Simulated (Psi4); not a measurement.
# SbH3 (stibine): PBEh-3c/def2-mSVP (density fitting, core potential)

Aim: the vertical electron affinity of SbH3 (stibine) at PBEh-3c/def2-mSVP (density fitting, core potential), from 2 runs. 

The calculation is run with Psi4 1.11.

3 further runs of the same task are left out: 2 that didn't finish, 1 set aside as unsound or not needed.

**What is known from experiment.**

The values are for the gas and come from reference works. The best established concern the shape of the molecule, a threefold-symmetric pyramid with bond angles close to 90°. Microwave spectroscopy gives an Sb–H bond length of 1.704 Å and an H–Sb–H angle of 91.6° [6]. Other compiled bond lengths are 1.7073 ± 0.0025 Å [5] and, as an effective ground-state (r₀) length, 1.71 Å [4]. Other compiled angles are 91.5° [9] and 91.7° [8]. Among these values the lengths span 0.006 Å and the angles 0.2°. The compiled rotational constant is 2.94 cm⁻¹ [4]. It fits this geometry if it refers to rotation about an axis perpendicular to the threefold axis; the constant about the threefold axis itself would be near 2.8 cm⁻¹.

The four fundamentals are equally well placed. Infrared/Raman spectroscopy of the gas puts the symmetric Sb–H stretch ν₁ at 1891 cm⁻¹ and the degenerate stretch ν₃ at 1894 cm⁻¹, so the two nearly coincide [12]. The same source gives 782 cm⁻¹ for the symmetric deformation ν₂ and 831 cm⁻¹ for the degenerate deformation ν₄ [12]. The compiled values 781.5 and 830.9 cm⁻¹ [10] are the same to within rounding. In SbD₃, ν₄ falls to 593 cm⁻¹ [11], lower by a factor of about 1.4, as expected for a motion carried almost wholly by the light atoms.

The first ionisation energy is 9.54 ± 0.03 eV [7], and the ultraviolet absorption has a maximum at 197 nm [13], or about 6.3 eV. The bond dissociation energy for H₂Sb–H is given as 288.3 kJ/mol [13]; the source heads it as a well depth, but it appears to be a dissociation enthalpy near 298 K. Against a static calculation, anharmonicity places the observed stretching fundamentals some 70 cm⁻¹ below the harmonic wavenumbers, and zero-point energy places the H₂Sb–H dissociation energy at 0 K roughly 20 kJ/mol below the well depth; the enthalpy at 298 K lies roughly 6 kJ/mol above the 0 K value.

The electric dipole moment is small. A compiled value of 0.116 D goes back to work of 1951 [15], and the 0.12 D given elsewhere [14] agrees with it to two figures.

The nuclear quadrupole coupling constants e²Qq are also old, from work of 1955. For SbH₃ they are 458.7 ± 0.8 MHz for ¹²¹Sb and 586.0 ± 0.8 MHz for ¹²³Sb [15]. For SbD₃ they are 465.4 ± 0.8 and 592.8 ± 0.8 MHz [15]. Deuteration thus raises the constant by nearly 7 MHz for either nucleus, well beyond the quoted uncertainties. In both species the ¹²³Sb constant is larger by rather more than a quarter, in keeping with the larger quadrupole moment of that nucleus.

The least settled quantity here is the enthalpy of formation of the gas from the elements. The compiled values of 34.681 kcal/mol at 298.15 K [1] and 145.11 kJ/mol [3] are the same figure in different units. Another compiled value at 298.15 K is 34 kcal/mol [2], lower by about 0.7 kcal/mol, which is more than rounding explains.

Sources

[1] a printed reference work, on standard thermochemical properties of inorganic compounds
[2] a printed reference work, on standard thermodynamic data of elements and inorganic compounds
[3] a printed reference work, on standard thermodynamic data of inorganic and small organic substances
[4] a printed reference work, on rotational constants and geometries of four-atomic molecules
[5] a printed reference work, on bonding and structure of organoarsenic and organoantimony compounds
[6] a printed reference work, on gas-phase molecular structures of inorganic molecules
[7] a printed reference work, on ionisation energies of gas-phase atoms and small molecules
[8] a printed reference work, on bond lengths and angles of gas-phase molecules
[9] a printed reference work, on XH stretching frequencies of simple hydrides
[10] a printed reference work, on vibrational frequencies and rotational constants of small molecules
[11] a printed reference work, on vibrational frequencies of pyramidal XH3 molecules
[12] a printed reference work, on spectroscopy and analysis of organoarsenic and related compounds
[13] a printed reference work, on structure and properties of AH3 type molecules
[14] a printed reference work, on dielectric and dipole properties of inorganic substances
[15] a printed reference work, on properties of arsenic, antimony and bismuth trihydrides

This is context; the session makes no direct comparison.

### 1 The system as given

The species is SbH3 (4 atoms), meant as a singlet with charge 0. As SMILES, `[SbH3]`. The shape is that of a PBE0-D4/def2-TZVP optimisation.

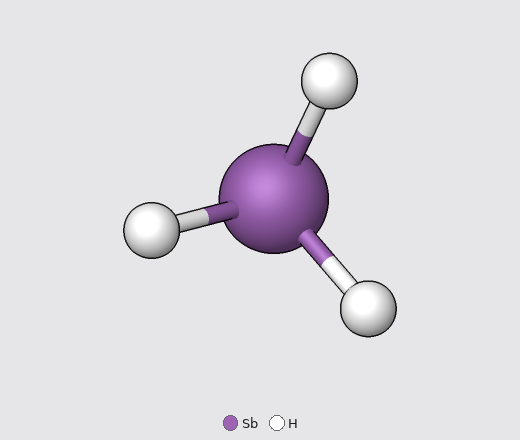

The structure, seen from a chosen angle (antimony purple, hydrogen white).

### 2 The energy at PBEh-3c/def2-mSVP (density fitting, core potential)

job.json

```json
{
  "schema_name": "qcschema_input",
  "schema_version": 1,
  "molecule": {
    "schema_name": "qcschema_molecule",
    "schema_version": 2,
    "symbols": ["Sb", "H", "H", "H"],
    "geometry": [0.86228203, -0.58543715, -0.87777778, 1.59473988, 0.13643823, 2.18055498, -1.96361442, -1.8602464, 0.01681856, -0.49321852, 2.30905635, -1.31959575],
    "molecular_charge": 0,
    "molecular_multiplicity": 1,
    "fix_symmetry": "c1",
    "fix_com": true,
    "fix_orientation": true
  },
  "driver": "energy",
  "model": {
    "method": "pbeh-3c",
    "basis": "(auto)"
  },
  "keywords": {
    "scf_type": "disk_df"
  }
}
```

Run with:

```bash
$ psi4 --qcschema job.json -n 1 --memory 1600MB
```

stdout:

```text
[...]
    !!!  WARNING: ECP capability is in beta. Please check occupations closely.  !!!
[...]
  Running in c1 symmetry.
[...]
  Nuclear repulsion =   22.034308898789828
[...]
  Multiplicity = 1
[...]
  Nalpha       = 13
  Nbeta        = 13
[...]
    Number of basis functions: 32
[...]
   @DF-RKS iter   1:  -241.98554586639014   -1.96821e+00   9.43311e-03 DIIS/ADIIS
[...]
   @DF-RKS iter   7:  -242.03952720409936   -2.44370e-09   1.52719e-07 DIIS
[...]
    Orbital Energies [Eh]
    ---------------------
    Doubly Occupied:
       1A     -5.937300     2A     -4.123861     3A     -4.123861
       4A     -4.118154     5A     -1.396396     6A     -1.396395
       7A     -1.390985     8A     -1.390985     9A     -1.387434
      10A     -0.644835    11A     -0.387608    12A     -0.387600
      13A     -0.303344
[...]
  @DF-RKS Final Energy:  -242.03952720409936
   => Energetics <=
    Nuclear Repulsion Energy =             22.0343088987898277
    One-Electron Energy =                -465.5772014617503487
    Two-Electron Energy =                 213.8349687396828642
    DFT Exchange-Correlation Energy =     -12.3404731040049018
    Empirical Dispersion Energy =           0.0088697231831891
    VV10 Nonlocal Energy =                  0.0000000000000000
    Total Energy =                       -242.0395272040993575
[...]
 Multipole Moments:
 ------------------------------------------------------------------------------------
     Multipole            Electronic (a.u.)      Nuclear  (a.u.)        Total (a.u.)
 ------------------------------------------------------------------------------------
 L = 1.  Multiply by 2.5417464519 to convert [e a0] to [Debye]
 Dipole X            :        -18.9617549           18.9703936            0.0086387
 Dipole Y            :         12.8739769          -12.8798063           -0.0058294
 Dipole Z            :         19.3022927          -19.3111111           -0.0088185
 Magnitude           :                                                    0.0136520
[...]
```

The result, in JSON:

```text
{
 "driver": "energy",
 "model": {
  "method": "pbeh-3c",
  "basis": "(auto)"
 },
 "success": true,
 "return_result": -242.03952720409936,
 "properties": {
  "calcinfo_nbasis": 32,
  "calcinfo_nmo": 32,
  "calcinfo_nalpha": 13,
  "calcinfo_nbeta": 13,
  "calcinfo_natom": 4,
  "nuclear_repulsion_energy": 22.034308898789828,
  "return_energy": -242.03952720409936,
  "scf_one_electron_energy": -465.57720146175035,
  "scf_two_electron_energy": 213.83496873968286,
  "scf_xc_energy": -12.340473104004902,
  "scf_dispersion_correction_energy": 0.008869723183189106,
  "scf_dipole_moment": [0.008638737858547074, -0.005829417690215166, -0.008818498794109786],
  "scf_total_energy": -242.03952720409936,
  "scf_iterations": 7
 }
}
```

It took 3.6 s on 1 thread of Intel Xeon 6975P-C (Granite Rapids), shared host; peak memory 0.29 GiB.

### 3 The doublet anion, same level

calc.in

```
memory 1600 MB

molecule {
  -1 2
  Sb     0.456300    -0.309800    -0.464500
  H      0.843900     0.072200     1.153900
  H     -1.039100    -0.984400     0.008900
  H     -0.261000     1.221900    -0.698300
  units angstrom
  symmetry c1
  no_reorient
  no_com
}

set reference uks
set scf_type disk_df

E, wfn = energy('pbeh-3c', return_wfn=True)
```

Run with:

```bash
$ psi4 -i calc.in -o calc.out -n 1
```

calc.out:

```text
[...]
    !!!  WARNING: ECP capability is in beta. Please check occupations closely.  !!!
[...]
  Running in c1 symmetry.
[...]
  Nuclear repulsion =   22.034308890304267
[...]
  Multiplicity = 2
[...]
  Nalpha       = 14
  Nbeta        = 13
[...]
    Number of basis functions: 32
[...]
   @DF-UKS iter   1:  -241.82269124012416   -1.80603e+00   1.30802e-02 DIIS/ADIIS
[...]
   @DF-UKS iter   9:  -241.95813778536035   -6.91633e-08   9.96970e-07 DIIS
[...]
   @S^2 Observed:                7.547201050E-01
[...]
    Orbital Energies [Eh]
    ---------------------
    Alpha Occupied:
       1A     -5.687522     2A     -3.875865     3A     -3.871219
       4A     -3.869760     5A     -1.146995     6A     -1.146153
       7A     -1.141678     8A     -1.140713     9A     -1.137283
      10A     -0.405715    11A     -0.163991    12A     -0.161118
      13A     -0.080222    14A      0.138767
    Alpha Virtual:
      15A      0.235443    16A      0.327866    17A      0.480683
      18A      0.510579    19A      0.511878    20A      0.529216
      21A      0.596583    22A      0.601772    23A      0.609852
      24A      0.786064    25A      0.786168    26A      1.294290
[...]
  @DF-UKS Final Energy:  -241.95813778536035
   => Energetics <=
    Nuclear Repulsion Energy =             22.0343088903042670
    One-Electron Energy =                -471.8523508742591162
    Two-Electron Energy =                 220.3507604391149357
    DFT Exchange-Correlation Energy =     -12.4997259637035398
    Empirical Dispersion Energy =           0.0088697231831163
    VV10 Nonlocal Energy =                  0.0000000000000000
    Total Energy =                       -241.9581377853603499
[...]
 Multipole Moments:
 ------------------------------------------------------------------------------------
     Multipole            Electronic (a.u.)      Nuclear  (a.u.)        Total (a.u.)
 ------------------------------------------------------------------------------------
 L = 1.  Multiply by 2.5417464519 to convert [e a0] to [Debye]
 Dipole X            :        -19.7667015           18.9703937           -0.7963078
 Dipole Y            :         13.4722701          -12.8798064            0.5924637
 Dipole Z            :         20.0741900          -19.3111113            0.7630788
 Magnitude           :                                                    1.2519619
[...]
```

It took 4.2 s on 1 thread of Intel Xeon 6975P-C (Granite Rapids), shared host; peak memory 0.29 GiB.

### 4 Outcome

Level: PBEh-3c/def2-mSVP (density fitting, core potential).

```
                                         quantity          value
                       singlet SbH3: total energy  -242.03953 Eh
                      singlet SbH3: dipole moment         0.03 D
                        singlet SbH3: HOMO energy       -8.25 eV
                        singlet SbH3: LUMO energy        0.71 eV
                      singlet SbH3: HOMO–LUMO gap        8.97 eV
                      doublet anion: total energy  -241.95814 Eh
doublet anion: HOMO energy (highest over α and β)        3.78 eV
 doublet anion: LUMO energy (lowest over α and β)        6.41 eV
                              doublet anion: ⟨S²⟩          0.755
vertical electron affinity (to the doublet anion)      -2.215 eV
```

In words: The anion lies 2.21 eV (51 kcal/mol) above the neutral: the electron isn't bound at this level, and such a value depends on the basis. Without diffuse functions anions come out too high. The HOMO (doublet anion) lies at positive energy, 3.78 eV; only total energies tell whether the electron is bound.
